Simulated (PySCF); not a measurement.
**MP2/STO-3G run of RbCl (SMILES [Cl][Rb])**

What is the energy change on altering one bond length of RbCl at MP2/STO-3G? Input form: a Python script.

The results are computed with PySCF 2.14.0.

9 further runs of the same task are left out: 9 set aside as unsound or not needed.

**What is known from experiment.**

These values come from reference works and describe the diatomic molecule in the gas phase. Microwave spectroscopy gives an equilibrium bond length $r_e = 2.7869\ \mathrm{\AA}$ [6]; a second compilation has the rounded figure $2.79\ \mathrm{\AA}$ [5]. The dipole moment is $10.48\ \mathrm{D}$ [5], against roughly $13\ \mathrm{D}$ for two unit point charges at this distance, the difference reflecting the mutual polarization of the ions. The electron affinity of the molecule is $0.544 \pm 0.01\ \mathrm{eV}$ [1].

For the $^{35}\mathrm{Cl}$ nucleus the quadrupole coupling is $0.774\ \mathrm{MHz}$ in magnitude [7], also compiled as $eqQ = 0.77\ \mathrm{MHz}$ [8]. This is tiny beside the coupling in a free chlorine atom, as befits a nearly closed-shell chloride ion.

The dissociation energy $D_e$ to the separated ions $\mathrm{Rb^+}$ and $\mathrm{Cl^-}$ is $4.917\ \mathrm{eV}$ [2]. Atomization to neutral Rb and Cl takes $100.5\ \mathrm{kcal/mol}$ [3], or about $4.4\ \mathrm{eV}$. The ionic limit lies higher by the ionization energy of Rb less the electron affinity of Cl, roughly $0.6\ \mathrm{eV}$, so the two energies are consistent. Both $r_e$ and $D_e$ refer to the minimum of the potential curve and can be compared with a static calculation without vibrational correction.

More doubtful is a bond dissociation energy of $444\ \mathrm{kJ/mol}$ [4], an older compiled value that lies above the usual figure of about $428\ \mathrm{kJ/mol}$.

Sources

[1] a printed reference work, on electron affinities of molecules and radicals
[2] a printed reference work, on ionic bond model for alkali halide molecules
[3] a printed reference work, on bond energies and atomization of binary compounds
[4] a printed reference work, on melting points, boiling points and bond dissociation energies
[5] a printed reference work, on dipole moments and bond data of small molecules
[6] a printed reference work, on gas-phase molecular structures of inorganic molecules
[7] a printed reference work, on nuclear quadrupole coupling in diatomic halides
[8] a printed reference work, on nuclear quadrupole coupling constants in molecules

The runs below aren't set against these values.

## (1) Starting point

RbCl has 2 atoms, charge 0, and is taken as a singlet. SMILES: `[Cl][Rb]`. Geometry: a GFN2-xTB relaxation, a rough one for these elements and not checked as a minimum.

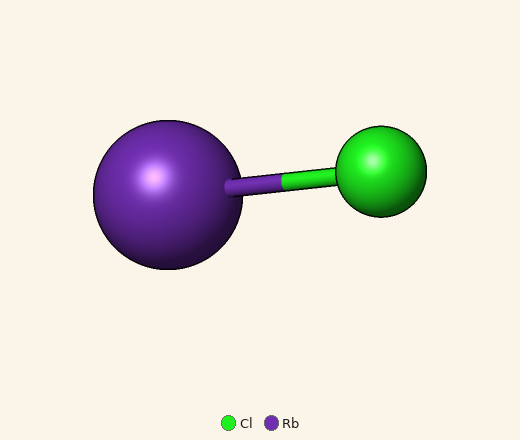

Viewed from a chosen angle; chlorine green, rubidium purple.

## (2) A single-point energy at MP2/STO-3G

Contents of job.py:

```python
# RbCl
from pyscf import gto, mp

molecule = gto.Mole()
molecule.atom = '''
Cl     0.000000     0.000000     0.000000
Rb     0.000000     0.000000     5.130266
'''
molecule.verbose = 3
molecule.basis = 'sto-3g'
molecule.max_memory = 1860
molecule.unit = 'bohr'
molecule.charge = 0
molecule.build()

calc0 = molecule.RHF()
calc0.conv_tol = 1e-10
calc0.kernel()
if not calc0.converged:
    calc0 = calc0.newton().run(calc0.mo_coeff, calc0.mo_occ)

pt = mp.MP2(calc0, frozen=19).run()
energy = pt.e_tot
print('E = %.10f Eh' % energy)
```

Launch:

```sh
OMP_NUM_THREADS=1 python job.py
```

Standard output:

```text
converged SCF energy = -3362.33799343785
E(RMP2) = -3362.3565673868  E_corr = -0.0185739489488161
E(SCS-RMP2) = -3362.35667918771  E_corr = -0.0186857498649513
E = -3362.3565673868 Eh
```

Wall time 0.89 s (1 thread of Arm Neoverse V1, shared host); peak memory 0.12 GiB.

## (3) The distorted shape

Contents of input.py:

```python
from pyscf import gto, scf, mp

mol = gto.Mole()
mol.atom = '''
Cl     0.000000     0.000000    -2.565076
Rb     0.000000     0.000000     5.130266
'''
mol.unit = 'bohr'
mol.basis = 'sto-3g'
mol.spin = 0
mol.verbose = 3
mol.max_memory = 1860
mol.build()

mf = scf.RHF(mol)
mf.conv_tol = 1e-10
mf.kernel()
if not mf.converged:
    mf = mf.newton().run(mf.mo_coeff, mf.mo_occ)

pt = mp.MP2(mf, frozen=19).run()
etot = pt.e_tot
print('E = %.10f Eh' % etot)
```

Launch:

```sh
OMP_NUM_THREADS=1 python input.py
```

Standard output:

```text
converged SCF energy = -3362.26431404731
E(RMP2) = -3362.28062944074  E_corr = -0.0163153934291089
E(SCS-RMP2) = -3362.28068822046  E_corr = -0.0163741731507406
E = -3362.2806294407 Eh
```

Wall time 0.87 s (1 thread of Arm Neoverse V1, shared host); peak memory 0.12 GiB.

## (4) What came out

At MP2/STO-3G, 19 core orbitals frozen:

| quantity | value |
| --- | --- |
| first shape: total energy | -3362.35657 Eh |
| first shape: dipole moment (Hartree–Fock density) | 11.07 D |
| first shape: HOMO energy (Hartree–Fock orbitals) | -4.97 eV |
| first shape: LUMO energy (Hartree–Fock orbitals) | 7.16 eV |
| first shape: HOMO–LUMO gap (Hartree–Fock orbitals) | 12.12 eV |
| first shape: correlation energy (19 core orbitals frozen) | -18.6 mEh |
| distorted shape: total energy | -3362.28063 Eh |
| distorted shape: dipole moment (Hartree–Fock density) | 18.89 D |
| distorted shape: HOMO energy (Hartree–Fock orbitals) | -2.21 eV |
| distorted shape: LUMO energy (Hartree–Fock orbitals) | 4.96 eV |
| distorted shape: HOMO–LUMO gap (Hartree–Fock orbitals) | 7.17 eV |
| distorted shape: correlation energy (19 core orbitals frozen) | -16.3 mEh |
| energy change with the Cl1–Rb2 bond stretched from 2.715 to 4.072 Å | 2.066 eV |

What this shows: With the Cl1–Rb2 bond stretched from 2.715 to 4.072 Å the energy rises by 2.07 eV (48 kcal/mol). The first shape isn't relaxed at this level, so the change isn't measured from a minimum. The minimal basis adds a large error of its own. Relativity is left out (first shape) although the molecule holds a heavy atom. Relativity is left out (distorted shape) although the molecule holds a heavy atom.
